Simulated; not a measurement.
**triplet SiCl2: levels of theory compared**

Wanted: a comparison of 5 runs (UHF/STO-3G, U-wB97X/cc-pVTZ, UBHLYP/cc-pVTZ, RPA@PBE/cc-pVTZ, RPA@PBE0/cc-pVTZ) of triplet SiCl2. 

The results are computed with an electronic-structure code.

37 further runs of the same task are left out: 1 that didn't finish, 36 set aside as unsound or not needed.

**What is known from experiment.**

Dichlorosilylene is a bent triatomic molecule with a singlet ground state, ¹A₁. The properties below are for the gas and are quoted from reference works.

Spectroscopy gives a ground-state Si–Cl bond length r₀ of 2.068 Å and a Cl–Si–Cl angle of 101.5° [4]. The r₀ length includes zero-point motion and should exceed the equilibrium length of a static calculation by a few thousandths of an ångström. The symmetric stretch ν₁ lies at 521.6 cm⁻¹ and the bend ν₂ at 200.6 cm⁻¹ [4].

The origin T₀₀ of the transition from the ground state to the excited ¹B₁ state is at 30013.5 cm⁻¹ [4], about 3.7 eV. In the excited state the bond shortens to 2.032 Å and the angle opens to 123.4° [4]. Because the angle changes by 21.9°, a vertical excitation energy calculated at the ground-state geometry lies above T₀₀; the closer counterpart is the energy difference between the two relaxed states, corrected for their zero-point energies. Laser-induced fluorescence detects the molecule in silicon chloride or chlorine plasmas with excitation at 320 nm [5]. That photon energy is about 0.15 eV above the origin, so the wavelength does not mark the origin itself.

For the standard enthalpy of formation of the gas, one compilation lists −171 ± 3 kJ/mol from mass spectrometry, −167 kJ/mol from tensimetric work and −163 ± 2 kJ/mol from flow, static and equilibrium measurements [1]. Other compiled values are −169 ± 3 kJ/mol at 298 K [3] and −165.64 kJ/mol [2]. These values span 8 kJ/mol, and the stated error ranges of the two extremes do not overlap. They can expose a gross error in a calculated enthalpy but are not a fine test.

Sources

[1] a printed reference work, on structures and heats of formation of silylenes
[2] a printed reference work, on thermochemical and exergy tables of inorganic chemicals
[3] a printed reference work, on enthalpies of formation of free radicals
[4] a printed reference work, on spectroscopy of triatomic heavy carbene analogs
[5] a printed reference work, on laser-induced fluorescence detection of plasma species

The runs below aren't set against these values.

## Step 1: The molecule

The species is SiCl2 (3 atoms), meant as a triplet with charge 0. As SMILES of the parent species, `Cl[Si]Cl`. Geometry: relaxed at PBE0-D4/def2-TZVP. That shape belongs to the parent species and isn't relaxed for this state.

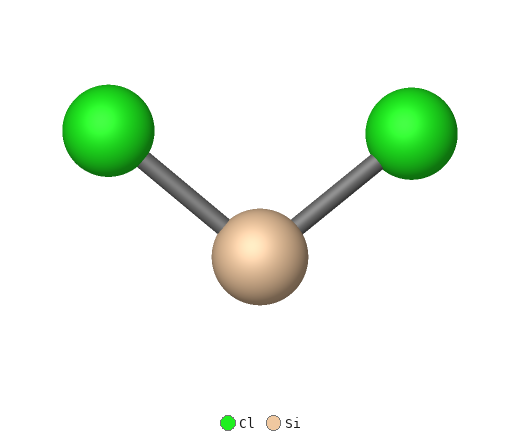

The structure, seen from a chosen angle (chlorine green, silicon light orange).

## Step 2: The energy at UHF/STO-3G (run 1)

The input, job.yaml:

```yaml
crystal:
  periodic: [false, false, false]
  atoms:
    - {symbol: Cl, position_ang: [0.293800, 1.603800, 0.338000]}
    - {symbol: Si, position_ang: [-0.770100, -0.010400, -0.422000]}
    - {symbol: Cl, position_ang: [0.476300, -1.593400, 0.084000]}
basis:
  gaussian:
    orbitals: STO-3G
magnetization:
  spin_polarized: true
  initial_magnetization: 2
hamiltonian:
  xc: hf
accuracy: high
output:
  orbitals: {seedname: orbitals}
```

Launch:

```
$ dft run job.yaml --threads 1 --pin off --max-ram 3480MiB --events-out events.jsonl --progress --plain --runs-dir runs
```

Standard output:

```text
Warning: RAYON_NUM_THREADS=1 ignored (pool sized by the plan → 1); use --threads N
Functional definition: HF
  name "HF"
  exchange = exact_x
  correlation = 0
481 factors; integrals over basis functions are off by at most 1.5e-8 eV
mean field evaluation 1: about -32509.9030 eV, gradient 1.0e1 eV
mean field evaluation 2: about -32509.9597 eV, gradient 9.9e0 eV
mean field evaluation 4: about -32511.2209 eV, gradient 9.8e-1 eV
mean field evaluation 8: about -32511.2527 eV, gradient 1.6e-2 eV
mean field -32511.25274773 eV, -1194.7665015606 hartree, gradient 6.6e-8 eV, S^2 2.002058; 0 other end points of the search recorded, 0 dependent functions left out
reference -32511.25274773 eV, -1194.7665015606 hartree; 25, 23 occupied and 2, 4 virtual orbitals, 481 factors
Total energy: -32511.25274773 eV, -1194.7665015606 hartree
```

Wall time 0.24 s (1 thread of Arm Neoverse V1, shared host).

## Step 3: The energy at U-wB97X/cc-pVTZ (run 2)

The input, run.yaml:

```yaml
crystal:
  periodic: [false, false, false]
  atoms:
    - symbol: Cl
      position_ang: [0.293800, 1.603800, 0.338000]
    - symbol: Si
      position_ang: [-0.770100, -0.010400, -0.422000]
    - symbol: Cl
      position_ang: [0.476300, -1.593400, 0.084000]
basis:
  gaussian: {orbitals: cc-pVTZ}
magnetization: {spin_polarized: true, initial_magnetization: 2}
hamiltonian: {xc: {name: wB97X}}
accuracy: high
output: {orbitals: {seedname: orbitals}}
```

Launch:

```
$ dft run run.yaml --threads 1 --pin off --max-ram 3480MiB --events-out events.jsonl --progress --plain --runs-dir runs
```

Standard output (excerpt; [...] marks lines left out):

```text
Warning: RAYON_NUM_THREADS=1 ignored (pool sized by the plan → 1); use --threads N
Functional definition: wB97X
  name "wB97X"
[...]
      + exact_x_lr(omega)
[...]
      + integral(e_c_pw_opposite_spin*poly(b97_u_opposite, 1, cos1, cos2, cos3, cos4))
1569 factors; integrals over basis functions are off by at most 3.2e-9 eV
323 factors; integrals over basis functions are off by at most 1.4e-9 eV
[...]
mean field -32923.24251274 eV, -1209.9068461679 hartree, gradient 4.8e-8 eV, S^2 2.004647; 0 other end points of the search recorded, 0 dependent functions left out
reference -32923.24251127 eV, -1209.9068461139 hartree; 25, 23 occupied and 77, 79 virtual orbitals, 1569 factors
Total energy: -32923.24251127 eV, -1209.9068461139 hartree
```

Wall time 54 s (1 thread of Arm Neoverse V1, shared host); peak memory 0.7 GiB.

Runs 3 to 4 aren't shown in full; the table further down has their settings and results.

## Step 4: The energy at RPA@PBE0/cc-pVTZ (run 5)

The input, input.yaml:

```yaml
crystal:
  periodic: [false, false, false]
  atoms:
    - {symbol: Cl, position_ang: [0.293800, 1.603800, 0.338000]}
    - {symbol: Si, position_ang: [-0.770100, -0.010400, -0.422000]}
    - {symbol: Cl, position_ang: [0.476300, -1.593400, 0.084000]}
basis:
  gaussian:
    orbitals: cc-pVTZ
magnetization:
  spin_polarized: true
  initial_magnetization: 2
hamiltonian:
  xc: pbe0
correlation:
  method: rpa
  frozen_orbitals: {Cl: 5, Si: 5}
accuracy: high
```

Launch:

```
$ dft run input.yaml --threads 1 --pin off --max-ram 3480MiB --events-out events.jsonl --progress --plain --runs-dir runs
```

Standard output (excerpt; [...] marks lines left out):

```text
Warning: RAYON_NUM_THREADS=1 ignored (pool sized by the plan → 1); use --threads N
Functional definition: PBE0
  name "PBE0"
[...]
1569 factors; integrals over basis functions are off by at most 3.2e-9 eV
[...]
mean field -32912.31310721 eV, -1209.5051979227 hartree, gradient 2.8e-8 eV, S^2 2.003529; 0 other end points of the search recorded, 0 dependent functions left out
15 core orbitals not correlated: weight in the atoms' cores, before any rotation towards them, 1.000 or more for the frozen orbitals, at most 0.000 for the correlated occupied ones
reference -32870.62062770 eV, -1207.9730275611 hartree; 10, 8 occupied and 77, 79 virtual orbitals, 1569 factors
Total energy: -32889.31482141 eV, -1208.6600265085 hartree
```

Run time: 18 s. Hardware: 1 thread of Arm Neoverse V1, shared host; peak memory 0.4 GiB.

## Step 5: All runs side by side

| run | level | frozen core orbitals | energy (Eh) | HOMO energy (eV) | LUMO energy (eV) | ⟨S²⟩ | wall time |
| --- | --- | --- | --- | --- | --- | --- | --- |
| 1 | UHF/STO-3G | – | -1194.766502 | -6.54 | 1.47 | 2.002 | 0.24 s |
| 2 | U-wB97X/cc-pVTZ | – | -1209.906846 | -7.62 | -3.80 | 2.005 | 54 s |
| 3 | UBHLYP/cc-pVTZ | – | -1209.925935 | -6.37 | -4.38 | 2.005 | 17 s |
| 4 | RPA@PBE/cc-pVTZ | 15 | -1208.718398 | – | – | 2.003 | 16 s |
| 5 | RPA@PBE0/cc-pVTZ | 15 | -1208.660027 | – | – | 2.004 | 18 s |

## Step 6: Summary of results

```
                                quantity           value
                     run 5: total energy  -1208.66003 Eh
 run 5: RPA correlation energy (valence)      -687.0 mEh
run 5: ⟨S²⟩ of the reference determinant           2.004
```

What this shows: Totals of different functionals can't be ranked against each other. In run 1 the basis is minimal, so the values are rough. All runs together took 1.8 min, the longest 54 s.
